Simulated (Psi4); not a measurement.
**CrCl2O2 (SMILES [O]=[Cr](=[O])([Cl])[Cl]) at PBE0/def2-SVP**

Aim: the energy change on altering one bond length of CrCl2O2 at PBE0/def2-SVP, from 2 runs. 

The calculation is run with Psi4 1.11.

2 further runs of the same task are left out: 2 that didn't finish.

**Experimental background.**

All values here refer to the gas-phase molecule and come from reference works, so they suit a general check of a calculation better than a fine test.

The compiled enthalpy of formation from the elements is −127.68 kcal/mol at 0 K and −128.6 kcal/mol at 298.15 K [1]. The 0 K value is the closer counterpart of a calculated reaction energy, but it includes zero-point motion, which makes it less negative than a static result by roughly 1–2 kcal/mol.

Photoelectron spectroscopy gives ionisations from ligand np orbitals (chlorine 3p and oxygen 2p) at 12.73, 13.8, 14.2 and 14.8 eV [2]. The first ionisation energy of the molecule is usually put near 12 eV, so none of these four should be taken for it.

In the electronic spectrum, two bands are assigned to charge transfer from ligand np orbitals into chromium 3d π* orbitals, with maxima at 3.04 and 4.21 eV [2]. A second compilation, drawing on work of 1968, describes the absorption as a continuum with peaks at 400 and 290 nm [3], or about 3.1 and 4.3 eV. The two descriptions differ by less than 0.1 eV for either feature. These are positions of maximum absorption, to be compared with vertical excitation energies that carry appreciable intensity, and not with the onset of absorption or with the lowest excited state.

The electric dipole moment is listed as 0.47 D [4]. It is small because the contributions of the Cr–O and Cr–Cl bonds largely cancel in the near-tetrahedral molecule.

Sources

[1] a printed reference work, on standard thermodynamic properties of inorganic substances
[2] a printed reference work, on electronic spectra of transition-metal halide and oxide molecules
[3] a printed reference work, on UV-visible absorption of metal halide vapours
[4] a printed reference work, on dipole moments and liquid properties of inorganic substances

This is context; the session makes no direct comparison.

## Step 1: Starting point

The species is CrCl2O2 (5 atoms), meant as a singlet with charge 0. SMILES: `[O]=[Cr](=[O])([Cl])[Cl]`. The shape is that of a PBE0-D4/def2-TZVP optimisation.

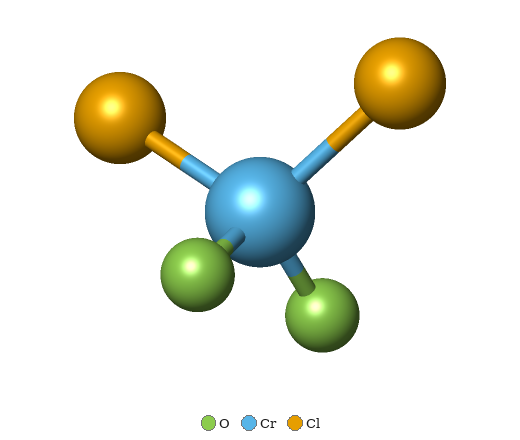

The structure, seen from a chosen angle (oxygen green, chromium blue, chlorine amber).

## Step 2: A single-point energy at PBE0/def2-SVP

The input, job.json:

```json
{
  "schema_name": "qcschema_input",
  "schema_version": 1,
  "molecule": {
    "schema_name": "qcschema_molecule",
    "schema_version": 2,
    "symbols": ["O", "Cr", "O", "Cl", "Cl"],
    "geometry": [0.70783471, -0.0821086, 2.95742139, 0.14866475, -0.13657051, 0.10937735, 1.77343238, -2.19718457, -1.13204043, -3.69662555, -0.97683723, -0.45801292, 1.06667481, 3.3927009, -1.47676427],
    "molecular_charge": 0,
    "molecular_multiplicity": 1,
    "fix_symmetry": "c1",
    "fix_com": true,
    "fix_orientation": true
  },
  "driver": "energy",
  "model": {
    "method": "pbe0",
    "basis": "def2-SVP"
  },
  "keywords": {
    "reference": "rks",
    "puream": true,
    "e_convergence": 1e-09,
    "d_convergence": 1e-08,
    "scf_type": "pk",
    "dft_radial_points": 99,
    "dft_spherical_points": 590,
    "scf_properties": ["MULLIKEN_CHARGES", "LOWDIN_CHARGES", "MAYER_INDICES"]
  }
}
```

Command:

```console
$ psi4 --qcschema job.json -n 1 --memory 2200MB
```

stdout:

```text
[...]
  Running in c1 symmetry.
[...]
  Nuclear repulsion =  491.551495082629515
[...]
  Multiplicity = 1
[...]
  Nalpha       = 37
  Nbeta        = 37
[...]
    Number of basis functions: 95
[...]
   @RKS iter   1: -2111.94372387318572    1.67376e+00   2.59940e-02 DIIS/ADIIS
[...]
   @RKS iter  15: -2114.15928010391917   -1.36424e-11   2.85204e-09 DIIS
[...]
    Orbital Energies [Eh]
    ---------------------
    Doubly Occupied:
       1A   -216.276485     2A   -101.718458     3A   -101.718406
       4A    -25.100563     5A    -21.366777     6A    -21.365272
       7A    -21.365173     8A    -19.314482     9A    -19.314476
      10A     -9.570602    11A     -9.570576    12A     -7.308829
      13A     -7.308822    14A     -7.304270    15A     -7.304265
      16A     -7.302641    17A     -7.302630    18A     -3.135374
      19A     -2.077732    20A     -2.068396    21A     -2.055227
      22A     -1.006495    23A     -0.993972    24A     -0.867863
      25A     -0.861607    26A     -0.513947    27A     -0.507050
      28A     -0.487071    29A     -0.475824    30A     -0.466994
      31A     -0.436649    32A     -0.419396    33A     -0.399082
      34A     -0.395152    35A     -0.363083    36A     -0.359903
[...]
  @RKS Final Energy: -2114.15928010391917
   => Energetics <=
    Nuclear Repulsion Energy =            491.5514950826295149
    One-Electron Energy =               -3889.1443533848892002
    Two-Electron Energy =                1375.1380700288127628
    DFT Exchange-Correlation Energy =     -91.7044918304722074
    Empirical Dispersion Energy =           0.0000000000000000
    VV10 Nonlocal Energy =                  0.0000000000000000
    Total Energy =                      -2114.1592801039191727
[...]
 Multipole Moments:
 ------------------------------------------------------------------------------------
     Multipole            Electronic (a.u.)      Nuclear  (a.u.)        Total (a.u.)
 ------------------------------------------------------------------------------------
 L = 1.  Multiply by 2.5417464519 to convert [e a0] to [Debye]
 Dipole X            :         21.1228268          -21.2910719           -0.1682450
 Dipole Y            :        -19.4031072           19.5576448            0.1545376
 Dipole Z            :         15.5393649          -15.6631081           -0.1237433
 Magnitude           :                                                    0.2598089
[...]
  Mulliken Charges: (a.u.)
   Center  Symbol    Alpha    Beta     Spin     Total
       1     O     4.13632  4.13632  0.00000 -0.27264
       2    CR    11.66472 11.66472  0.00000  0.67055
       3     O     4.13632  4.13632  0.00000 -0.27264
       4    CL     8.53132  8.53132  0.00000 -0.06264
       5    CL     8.53132  8.53132  0.00000 -0.06264
   Total alpha = 37.00000, Total beta = 37.00000, Total charge = -0.00000
  Lowdin Charges: (a.u.)
   Center  Symbol    Alpha    Beta     Spin     Total
       1     O     4.00178  4.00178  0.00000 -0.00355
[...]
```

The result, in JSON:

```text
{
 "driver": "energy",
 "model": {
  "method": "pbe0",
  "basis": "def2-SVP"
 },
 "success": true,
 "return_result": -2114.159280103919,
 "properties": {
  "calcinfo_nbasis": 95,
  "calcinfo_nmo": 95,
  "calcinfo_nalpha": 37,
  "calcinfo_nbeta": 37,
  "calcinfo_natom": 5,
  "nuclear_repulsion_energy": 491.5514950826295,
  "return_energy": -2114.159280103919,
  "scf_one_electron_energy": -3889.144353384889,
  "scf_two_electron_energy": 1375.1380700288128,
  "scf_xc_energy": -91.70449183047221,
  "scf_dipole_moment": [-0.16824502776514194, 0.15453759318179294, -0.12374328821601566],
  "scf_total_energy": -2114.159280103919,
  "scf_iterations": 15
 }
}
```

Wall time 17 s (1 thread of Intel Xeon Platinum 8259CL at 2.50GHz (Skylake/Cascade Lake), shared host); peak memory 0.94 GiB.

## Step 3: The distorted shape: energy and gradient at PBE0/def2-SVP

The input, cl2cro2.py:

```python
import psi4

psi4.set_memory('2200 MB')
psi4.set_num_threads(1)
psi4.core.set_output_file('psi4.out', False)

geom = psi4.geometry("""
0 1
O
Cr 1 1.536163
O 2 1.536175 1 108.96934
Cl 2 2.104385 1 109.28103 3 119.35059
Cl 2 2.4201 1 109.28086 3 -119.35028
units angstrom
symmetry c1
""")

psi4.set_options({
    'basis': 'def2-SVP',
    'reference': 'rks',
    'puream': True,
    'e_convergence': 1e-09,
    'd_convergence': 1e-08,
    'scf_type': 'pk',
    'dft_radial_points': 99,
    'dft_spherical_points': 590,
})

result, w = psi4.gradient('PBE0', return_wfn=True)
psi4.oeprop(w, 'WIBERG_LOWDIN_INDICES', 'MULLIKEN_CHARGES', 'DIPOLE', title='PBE0')
print('gradient / Eh bohr^-1')
print(result.np.round(6))
print(f'energy = {w.energy():.10f} Eh')
```

Command:

```console
$ python cl2cro2.py
```

psi4.out:

```text
[...]
  Running in c1 symmetry.
[...]
  Nuclear repulsion =  470.913849300130551
[...]
  Multiplicity = 1
[...]
  Nalpha       = 37
  Nbeta        = 37
[...]
    Number of basis functions: 95
[...]
   @RKS iter   1: -2111.03777653275347    2.34621e+00   3.05768e-02 ADIIS/DIIS
[...]
   @RKS iter  20: -2114.13986561823413   -2.72848e-12   5.09440e-09 DIIS
[...]
  @RKS Final Energy: -2114.13986561823413
   => Energetics <=
    Nuclear Repulsion Energy =            470.9138493001305505
    One-Electron Energy =               -3847.7120332327795040
    Two-Electron Energy =                1354.3081776034525774
    DFT Exchange-Correlation Energy =     -91.6498592890378490
    Empirical Dispersion Energy =           0.0000000000000000
    VV10 Nonlocal Energy =                  0.0000000000000000
    Total Energy =                      -2114.1398656182341256
[...]
  -Total Gradient:
     Atom            X                  Y                   Z
    ------   -----------------  -----------------  -----------------
       1        0.001130150954     0.000332526986    -0.019079989383
       2        0.039544794004    -0.008817146253    -0.006305810463
       3        0.001130198170    -0.017947212832     0.006520896287
       4        0.001539648527     0.001074278534     0.000766963506
       5       -0.043341313100     0.025384952826     0.018117498590
[...]
 Multipole Moments:
 ------------------------------------------------------------------------------------
     Multipole            Electronic (a.u.)      Nuclear  (a.u.)        Total (a.u.)
 ------------------------------------------------------------------------------------
 L = 1.  Multiply by 2.5417464519 to convert [e a0] to [Debye]
 Dipole X            :          0.5329201           -0.0895237            0.4433964
 Dipole Y            :          0.1318259           -0.1228644            0.0089615
 Dipole Z            :          0.0940460           -0.0876762            0.0063699
 Magnitude           :                                                    0.4435327
[...]
  Mulliken Charges: (a.u.)
   Center  Symbol    Alpha    Beta     Spin     Total
       1     O     4.13039  4.13039  0.00000 -0.26078
       2    CR    11.63634 11.63634  0.00000  0.72732
       3     O     4.13039  4.13039  0.00000 -0.26078
       4    CL     8.52354  8.52354  0.00000 -0.04707
       5    CL     8.57934  8.57934  0.00000 -0.15869
   Total alpha = 37.00000, Total beta = 37.00000, Total charge = -0.00000
  Wiberg Bond Indices using Orthogonal Lowdin Orbitals:
[...]
```

The script printed:

```text
gradient / Eh bohr^-1
[[ 0.00113   0.000333 -0.01908 ]
 [ 0.039545 -0.008817 -0.006306]
 [ 0.00113  -0.017947  0.006521]
 [ 0.00154   0.001074  0.000767]
 [-0.043341  0.025385  0.018117]]
energy = -2114.1398656182 Eh
```

It took 29 s on 1 thread of Intel Xeon Platinum 8259CL at 2.50GHz (Skylake/Cascade Lake), shared host; peak memory 0.92 GiB.

## Step 4: Outcome

Level: PBE0/def2-SVP.

```
                                                           quantity           value
                                          first shape: total energy  -2114.15928 Eh
                                         first shape: dipole moment          0.66 D
                                           first shape: HOMO energy        -9.72 eV
                                           first shape: LUMO energy        -5.16 eV
                                         first shape: HOMO–LUMO gap         4.56 eV
                                      distorted shape: total energy  -2114.13987 Eh
                                     distorted shape: dipole moment          1.13 D
                                       distorted shape: HOMO energy        -9.20 eV
                                       distorted shape: LUMO energy        -5.59 eV
                                     distorted shape: HOMO–LUMO gap         3.61 eV
                          distorted shape: largest force on an atom      2.746 eV/Å
energy change with the Cr2–Cl5 bond stretched from 2.104 to 2.420 Å        0.528 eV
```

With the Cr2–Cl5 bond stretched from 2.104 to 2.420 Å the energy rises by 0.53 eV (51.0 kJ/mol). The first shape isn't relaxed at this level, so the change isn't measured from a minimum. Mulliken charges (first shape) run from -0.27 on O1 to +0.67 on Cr2.
